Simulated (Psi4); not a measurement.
**r2SCAN/def2-TZVPP run of KF (SMILES [F][K])**

Aim: the vertical ionisation energy of KF at r2SCAN/def2-TZVPP, from 2 runs. The job is set up through a QCSchema input.

The calculation is run with Psi4 1.11.

**What is known from experiment.**

Gaseous potassium fluoride: measured values for comparison with calculation

These values describe the free diatomic molecule KF, not the rock-salt solid, and all come from reference works.

The equilibrium bond length is 217.2 pm [3]. As an Re value, it can be set directly against the minimum of a computed potential curve.

The electric dipole moment is given as 28.68 × 10⁻³⁰ C m [3] and as 8.60 D [4]. The two are the same to the precision quoted, and they test how well a calculation describes charge transfer and polarisation of the ions.

The stretching frequency is 426.0 cm⁻¹ [3]. The source calls it a fundamental, but it is probably the harmonic constant ωe, which is the value to set against a harmonic calculation. The fundamental of this molecule lies lower than ωe by roughly 5 cm⁻¹.

For dissociation into neutral gaseous atoms, the bond energy at 298 K is 118.1 kcal/mol [1], a figure also given simply as the K–F bond energy [2]. A De of 490 kJ/mol, again to neutral atoms, lies about 4 kJ/mol lower after conversion [3]. A computed energy for separation into K⁺ and F⁻ is a different quantity.

The enthalpy of formation of the gas from the elements at 298.15 K is −77.2 kcal/mol [5]. This is an old compiled value, better suited to a consistency check than to a fine test of a thermochemical method.

Sources

[1] a printed reference work, on bond dissociation energies of gaseous molecules
[2] a printed reference work, on lone pairs, electronegativity and diatomic bond energies
[3] a printed reference work, on ionic bonding in gas-phase alkali halide molecules
[4] a printed reference work, on bond lengths and dipole moments of small molecules
[5] a printed reference work, on thermodynamic tables of gaseous halides and elements

This is context; the session makes no direct comparison.

## Step 1: The system as given

KF: 2 atoms, total charge 0, spin state singlet. As SMILES, `[F][K]`. The shape is that of a PBE0-D4/def2-TZVP optimisation.

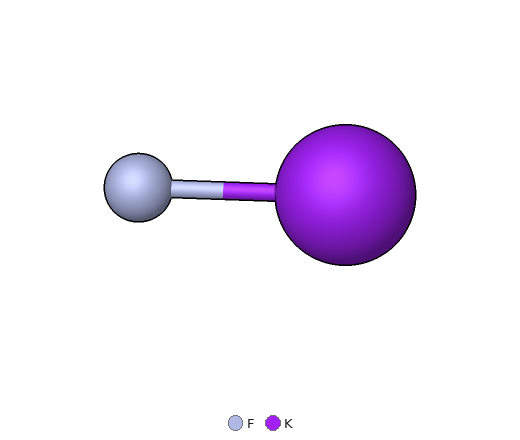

The structure, seen from a chosen angle (fluorine light blue, potassium purple).

## Step 2: Energy and forces at r2SCAN/def2-TZVPP

Input file fk.json:

```json
{
 "schema_name": "qcschema_input",
 "schema_version": 1,
 "molecule": {
  "schema_name": "qcschema_molecule",
  "schema_version": 2,
  "symbols": ["F", "K"],
  "geometry": [1.78786989, -0.68483675, 0.88892717, -1.73212297, 0.57107523, -0.88117929],
  "molecular_charge": 0,
  "molecular_multiplicity": 1,
  "fix_symmetry": "c1",
  "fix_com": true,
  "fix_orientation": true
 },
 "driver": "gradient",
 "model": {
  "method": "r2scan",
  "basis": "def2-TZVPP"
 },
 "keywords": {
  "reference": "rks",
  "puream": true,
  "e_convergence": 1e-09,
  "d_convergence": 1e-08,
  "scf_type": "pk",
  "dft_radial_points": 99,
  "dft_spherical_points": 590
 }
}
```

Run with:

```
psi4 --qcschema fk.json -n 1 --memory 1600MB
```

stdout:

```text
[...]
  Running in c1 symmetry.
[...]
  Nuclear repulsion =   41.351007891155689
[...]
  Multiplicity = 1
[...]
  Nalpha       = 14
  Nbeta        = 14
[...]
    Number of basis functions: 64
[...]
   @RKS iter   1:  -699.60174584458923   -2.97246e-01   1.10801e-02 ADIIS/DIIS
[...]
   @RKS iter  11:  -699.77991792425689   -2.38742e-12   2.89551e-09 DIIS
[...]
    Orbital Energies [Eh]
    ---------------------
    Doubly Occupied:
       1A   -129.403090     2A    -24.257877     3A    -13.076457
       4A    -10.402164     5A    -10.402164     6A    -10.401170
       7A     -1.310841     8A     -0.895571     9A     -0.691252
      10A     -0.691252    11A     -0.674716    12A     -0.175949
      13A     -0.175949    14A     -0.174499
[...]
  @RKS Final Energy:  -699.77991792425689
   => Energetics <=
    Nuclear Repulsion Energy =             41.3510078911556889
    One-Electron Energy =               -1048.9104204011646289
    Two-Electron Energy =                 351.7520440017848387
    DFT Exchange-Correlation Energy =     -43.9725494160327486
    Empirical Dispersion Energy =           0.0000000000000000
    VV10 Nonlocal Energy =                  0.0000000000000000
    Total Energy =                       -699.7799179242568925
[...]
 Multipole Moments:
 ------------------------------------------------------------------------------------
     Multipole            Electronic (a.u.)      Nuclear  (a.u.)        Total (a.u.)
 ------------------------------------------------------------------------------------
 L = 1.  Multiply by 2.5417464519 to convert [e a0] to [Debye]
 Dipole X            :         13.9730082          -16.8195074           -2.8464992
 Dipole Y            :         -3.6712850            4.6868986            1.0156136
 Dipole Z            :          7.3106367           -8.7420620           -1.4314253
 Magnitude           :                                                    3.3441003
[...]
  -Total Gradient:
     Atom            X                  Y                   Z
    ------   -----------------  -----------------  -----------------
       1       -0.000916928378     0.000327154081    -0.000461097189
       2        0.001064362056    -0.000379756932     0.000535236566
[...]
```

The result, in JSON:

```text
{
 "driver": "gradient",
 "model": {
  "method": "r2scan",
  "basis": "def2-TZVPP"
 },
 "success": true,
 "return_result": [-0.0009169283776541276, 0.00032715408115947375, -0.00046109718890058153, 0.0010643620560562249, -0.00037975693193835307, 0.0005352365661635793],
 "properties": {
  "calcinfo_nbasis": 64,
  "calcinfo_nmo": 64,
  "calcinfo_nalpha": 14,
  "calcinfo_nbeta": 14,
  "calcinfo_natom": 2,
  "nuclear_repulsion_energy": 41.35100789115569,
  "return_energy": -699.7799179242569,
  "return_gradient": [-0.0009169283776541276, 0.00032715408115947375, -0.00046109718890058153, 0.0010643620560562249, -0.00037975693193835307, 0.0005352365661635793],
  "scf_one_electron_energy": -1048.9104204011646,
  "scf_two_electron_energy": 351.75204400178484,
  "scf_xc_energy": -43.97254941603275,
  "scf_dipole_moment": [-2.846499179914881, 1.0156135808640565, -1.4314252875658635],
  "scf_total_energy": -699.7799179242569,
  "scf_total_gradient": [-0.0009169283776541276, 0.00032715408115947375, -0.00046109718890058153, 0.0010643620560562249, -0.00037975693193835307, 0.0005352365661635793],
  "scf_iterations": 11
 }
}
```

Run time: 5.4 s. Hardware: 1 thread of Intel Xeon 6975P-C (Granite Rapids), shared host; peak memory 0.68 GiB.

## Step 3: The doublet cation: the energy at U-r2SCAN/def2-TZVPP

Input file fk.json:

```json
{
  "schema_name": "qcschema_input",
  "schema_version": 1,
  "molecule": {
    "schema_name": "qcschema_molecule",
    "schema_version": 2,
    "symbols": ["F", "K"],
    "geometry": [1.78786989, -0.68483675, 0.88892717, -1.73212297, 0.57107523, -0.88117929],
    "molecular_charge": 1,
    "molecular_multiplicity": 2,
    "fix_symmetry": "c1",
    "fix_com": true,
    "fix_orientation": true
  },
  "driver": "energy",
  "model": {
    "method": "r2scan",
    "basis": "def2-TZVPP"
  },
  "keywords": {
    "reference": "uks",
    "puream": true,
    "e_convergence": 1e-09,
    "d_convergence": 1e-08,
    "scf_type": "pk",
    "dft_radial_points": 99,
    "dft_spherical_points": 590,
    "maxiter": 100,
    "scf_properties": ["LOWDIN_CHARGES", "WIBERG_LOWDIN_INDICES", "MULLIKEN_CHARGES"]
  }
}
```

Run with:

```
psi4 --qcschema fk.json -n 1 --memory 1600MB
```

stdout, cut to the lines that bear on the results:

```text
[...]
  Running in c1 symmetry.
[...]
  Nuclear repulsion =   41.351007891155689
[...]
  Multiplicity = 2
[...]
  Nalpha       = 14
  Nbeta        = 13
[...]
    Number of basis functions: 64
[...]
   @UKS iter   1:  -699.41829888727477   -1.13799e-01   2.78538e-03 ADIIS/DIIS
[...]
   @UKS iter  15:  -699.42750901962290   -1.47793e-12   2.48746e-09 DIIS
[...]
   @S^2 Observed:                7.523615371E-01
[...]
  @UKS Final Energy:  -699.42750901962290
   => Energetics <=
    Nuclear Repulsion Energy =             41.3510078911556889
    One-Electron Energy =               -1039.5048258039028042
    Two-Electron Energy =                 342.3733477100565779
    DFT Exchange-Correlation Energy =     -43.6470388169323229
    Empirical Dispersion Energy =           0.0000000000000000
    VV10 Nonlocal Energy =                  0.0000000000000000
    Total Energy =                       -699.4275090196229030
[...]
 Multipole Moments:
 ------------------------------------------------------------------------------------
     Multipole            Electronic (a.u.)      Nuclear  (a.u.)        Total (a.u.)
 ------------------------------------------------------------------------------------
 L = 1.  Multiply by 2.5417464519 to convert [e a0] to [Debye]
 Dipole X            :         15.1733505          -16.8195074           -1.6461569
 Dipole Y            :         -4.1464955            4.6868986            0.5404031
 Dipole Z            :          7.9041125           -8.7420620           -0.8379495
 Magnitude           :                                                    1.9245850
[...]
  Mulliken Charges: (a.u.)
   Center  Symbol    Alpha    Beta     Spin     Total
       1     F     4.97224  3.99861  0.97363  0.02914
       2     K     9.02776  9.00139  0.02637  0.97086
   Total alpha = 14.00000, Total beta = 13.00000, Total charge =  1.00000
  Lowdin Charges: (a.u.)
   Center  Symbol    Alpha    Beta     Spin     Total
       1     F     4.91915  3.95437  0.96479  0.12648
       2     K     9.08085  9.04563  0.03521  0.87352
  Total alpha = 14.00000, Total beta = 13.00000, Total charge =  1.00000
[...]
```

The result, in JSON:

```text
{
 "driver": "energy",
 "model": {
  "method": "r2scan",
  "basis": "def2-TZVPP"
 },
 "success": true,
 "return_result": -699.4275090196229,
 "properties": {
  "calcinfo_nbasis": 64,
  "calcinfo_nmo": 64,
  "calcinfo_nalpha": 14,
  "calcinfo_nbeta": 13,
  "calcinfo_natom": 2,
  "nuclear_repulsion_energy": 41.35100789115569,
  "return_energy": -699.4275090196229,
  "scf_one_electron_energy": -1039.5048258039028,
  "scf_two_electron_energy": 342.3733477100566,
  "scf_xc_energy": -43.64703881693232,
  "scf_dipole_moment": [-1.6461569432683874, 0.5404030933664021, -0.8379494713815561],
  "scf_total_energy": -699.4275090196229,
  "scf_iterations": 15
 }
}
```

Run time: 7.5 s. Hardware: 1 thread of Intel Xeon 6975P-C (Granite Rapids), shared host; peak memory 0.68 GiB.

## Step 4: Outcome

At r2SCAN/def2-TZVPP:

| quantity | value |
| --- | --- |
| singlet KF: total energy | -699.77992 Eh |
| singlet KF: dipole moment | 8.50 D |
| singlet KF: HOMO energy | -4.75 eV |
| singlet KF: LUMO energy | -0.85 eV |
| singlet KF: HOMO–LUMO gap | 3.89 eV |
| singlet KF: largest force on an atom | 0.064 eV/Å |
| doublet cation: total energy | -699.42751 Eh |
| doublet cation: HOMO energy (highest over α and β) | -17.03 eV |
| doublet cation: LUMO energy (lowest over α and β) | -14.41 eV |
| doublet cation: ⟨S²⟩ | 0.752 |
| vertical ionisation energy (to the doublet cation) | 9.590 eV |

Removing an electron at fixed nuclei costs 9.59 eV (925 kJ/mol). −ε(HOMO) before ionisation, 4.75 eV, is 4.84 eV below this ionisation energy.
